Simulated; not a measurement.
# SOF2 (thionyl fluoride) at BCCD(T)/STO-3G

Aim: the vertical singlet–triplet gap of SOF2 (thionyl fluoride) at BCCD(T)/STO-3G, from 2 runs. 

The calculation is run with an electronic-structure code.

70 further runs of the same task are left out: 9 that didn't finish, 61 set aside as unsound or not needed.

**What is known from experiment.**

Rotational spectroscopy of the gas gives, in the A-reduction, $A = 8614.8$ MHz, $B = 8356.95$ MHz and $C = 4952.94$ MHz, as compiled in a reference work [4]. These constants include vibrational averaging, which usually leaves them a few tenths of a percent below those of the static equilibrium structure. That difference far exceeds the last digits quoted, so a calculation without vibrational corrections should not be judged by them.

The molecule is pyramidal, with sulfur at the apex. Compiled bond lengths are $141.2$ pm for S–O [1] and $1.585 \pm 0.005$ Å for S–F [2]. The F–S–O angle is $106.8^\circ$ [1] and the F–S–F angle $92.8 \pm 1^\circ$ [2]. A rigid molecule built from these four values, with the most abundant isotopes, reproduces the three rotational constants to roughly $0.1\,\%$. This shows that the figures are mutually consistent, but not that they are independent.

The total dipole moment is $1.63$ D, also a compiled value [3]. By symmetry it lies in the mirror plane that contains the S–O bond.

The F 1s binding energy depends most on an outside calibration. Gas-phase photoelectron spectroscopy with Mg K$\alpha$ radiation puts it at $693.6$ eV, on a scale where F 1s of CHF$_3$ lies at $694.4$ eV [5]. Any revision of that reference moves the value equally. A Hartree–Fock orbital energy omits the relaxation around the core hole and so overestimates the binding energy.

Sources

[1] a printed reference work, on bond angles and electron pair repulsion in molecules
[2] a printed reference work, on bond lengths and angles of inorganic molecules
[3] a printed reference work, on dielectric and dipole properties of inorganic substances
[4] a printed reference work, on rotational and centrifugal distortion constants of asymmetric rotors
[5] a printed reference work, on fluorine core-level binding energies from photoelectron spectroscopy

This is context; the session makes no direct comparison.

## Step 1: The molecule

SOF2: 4 atoms, total charge 0, spin state singlet. SMILES: `O=S(F)F`. The shape is that of a PBE0-D4/def2-TZVP optimisation.

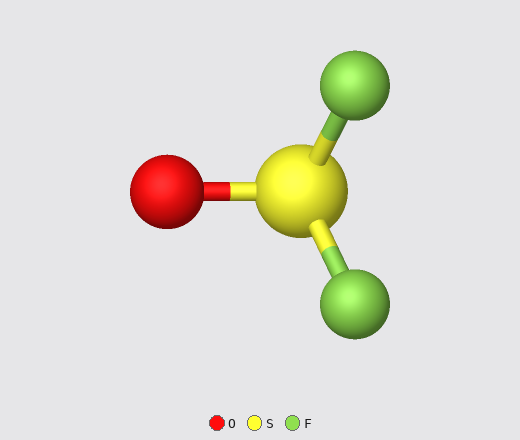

The structure, seen from a chosen angle (oxygen red, sulfur yellow, fluorine green).

## Step 2: The energy at BCCD(T)/STO-3G

in.yaml reads:

```yaml
crystal:
  periodic: [false, false, false]
  atoms:
    - {symbol: O, position_ang: [0.932400, 0.066600, -1.017800]}
    - {symbol: S, position_ang: [-0.151300, -0.426200, -0.245700]}
    - {symbol: F, position_ang: [-1.124400, 0.804200, 0.000400]}
    - {symbol: F, position_ang: [0.343300, -0.444600, 1.263100]}
basis:
  gaussian:
    orbitals: STO-3G
magnetization:
  spin_polarized: false
correlation:
  method: bccd_t
  frozen_orbitals: {F: 1, O: 1, S: 5}
accuracy: high
scf:
  omitted_lower_state_checks: [cluster_reference, increment]
```

The run is started by

```
$ dft run in.yaml --threads 1 --pin off --max-ram 2610MiB --events-out events.jsonl --progress --plain --runs-dir runs
```

The log of the run, cut to the lines that bear on the results:

```text
Warning: RAYON_NUM_THREADS=1 ignored (pool sized by the plan → 1); use --threads N
Functional definition: HF
  name "HF"
[...]
463 factors; integrals over basis functions are off by at most 2.8e-8 eV
[...]
mean field -18036.78991246 eV, -662.8398035077 hartree, gradient 1.6e-8 eV, S^2 0.000000; 0 other end points of the search recorded, 0 dependent functions left out
8 core orbitals not correlated: weight in the atoms' cores, before any rotation towards them, 1.000 or more for the frozen orbitals, at most 0.000 for the correlated occupied ones
reference -18036.78991246 eV, -662.8398035077 hartree; 13, 13 occupied and 3, 3 virtual orbitals, 463 factors
second order -3.19267529 eV of doubles, -0.00000000 eV of singles
cycle   1  -3.34701534 eV  change   -1.5e-1 eV  update   1.2e-1
[...]
cycle  23  -3.72667733 eV  change   3.9e-10 eV  update  5.0e-10
perturbative correction -0.40273800 eV, -0.0148003485 hartree
Total energy: -18040.91932779 eV, -662.9915567220 hartree
Checks for a lower state left out: cluster_reference, increment
```

Wall time 0.34 s (1 thread of Arm Neoverse V1, shared host).

## Step 3: The triplet

in.yaml reads:

```yaml
basis:
  gaussian: {orbitals: STO-3G}
crystal:
  periodic: [false, false, false]
  atoms:
    - {symbol: O, position_ang: [0.932400, 0.066600, -1.017800]}
    - {symbol: S, position_ang: [-0.151300, -0.426200, -0.245700]}
    - {symbol: F, position_ang: [-1.124400, 0.804200, 0.000400]}
    - {symbol: F, position_ang: [0.343300, -0.444600, 1.263100]}
scf: {omitted_lower_state_checks: [cluster_reference, increment]}
accuracy: high
correlation: {method: bccd_t, frozen_orbitals: {F: 1, O: 1, S: 5}}
magnetization: {spin_polarized: true, initial_magnetization: 2}
```

The run is started by

```
$ dft run in.yaml --threads 1 --pin off --max-ram 2610MiB --events-out events.jsonl --progress --plain --runs-dir runs
```

The log of the run:

```text
Warning: RAYON_NUM_THREADS=1 ignored (pool sized by the plan → 1); use --threads N
[... 14 lines left out ...]
8 core orbitals not correlated: weight in the atoms' cores, before any rotation towards them, 1.000 or more for the frozen orbitals, at most 0.000 for the correlated occupied ones
[... 53 lines left out ...]
Total energy: -18035.43692092 eV, -662.7900819856 hartree
Checks for a lower state left out: cluster_reference, increment
```

Wall time 1.8 s (1 thread of Arm Neoverse V1, shared host).

## Step 4: What came out

Level: BCCD(T)/STO-3G, 8 core orbitals frozen.

| quantity | value |
| --- | --- |
| singlet: total energy | -662.99156 Eh |
| singlet: correlation energy (8 core orbitals frozen) | -151.8 mEh |
| singlet: (T) correction | -14.80 mEh |
| triplet: total energy | -662.79008 Eh |
| triplet: correlation energy (8 core orbitals frozen) | -102.2 mEh |
| triplet: (T) correction | -6.05 mEh |
| triplet: ⟨S²⟩ of the reference determinant | 2.040 |
| vertical energy of the triplet above the singlet | 5.482 eV |

What this shows: At this shape the triplet lies 5.48 eV (126 kcal/mol) above the singlet. In a minimal basis such a difference can be off by several eV, whatever the method. The triples (singlet) make up 9.8 % of the correlation energy. The triples (triplet) make up 5.9 % of the correlation energy.
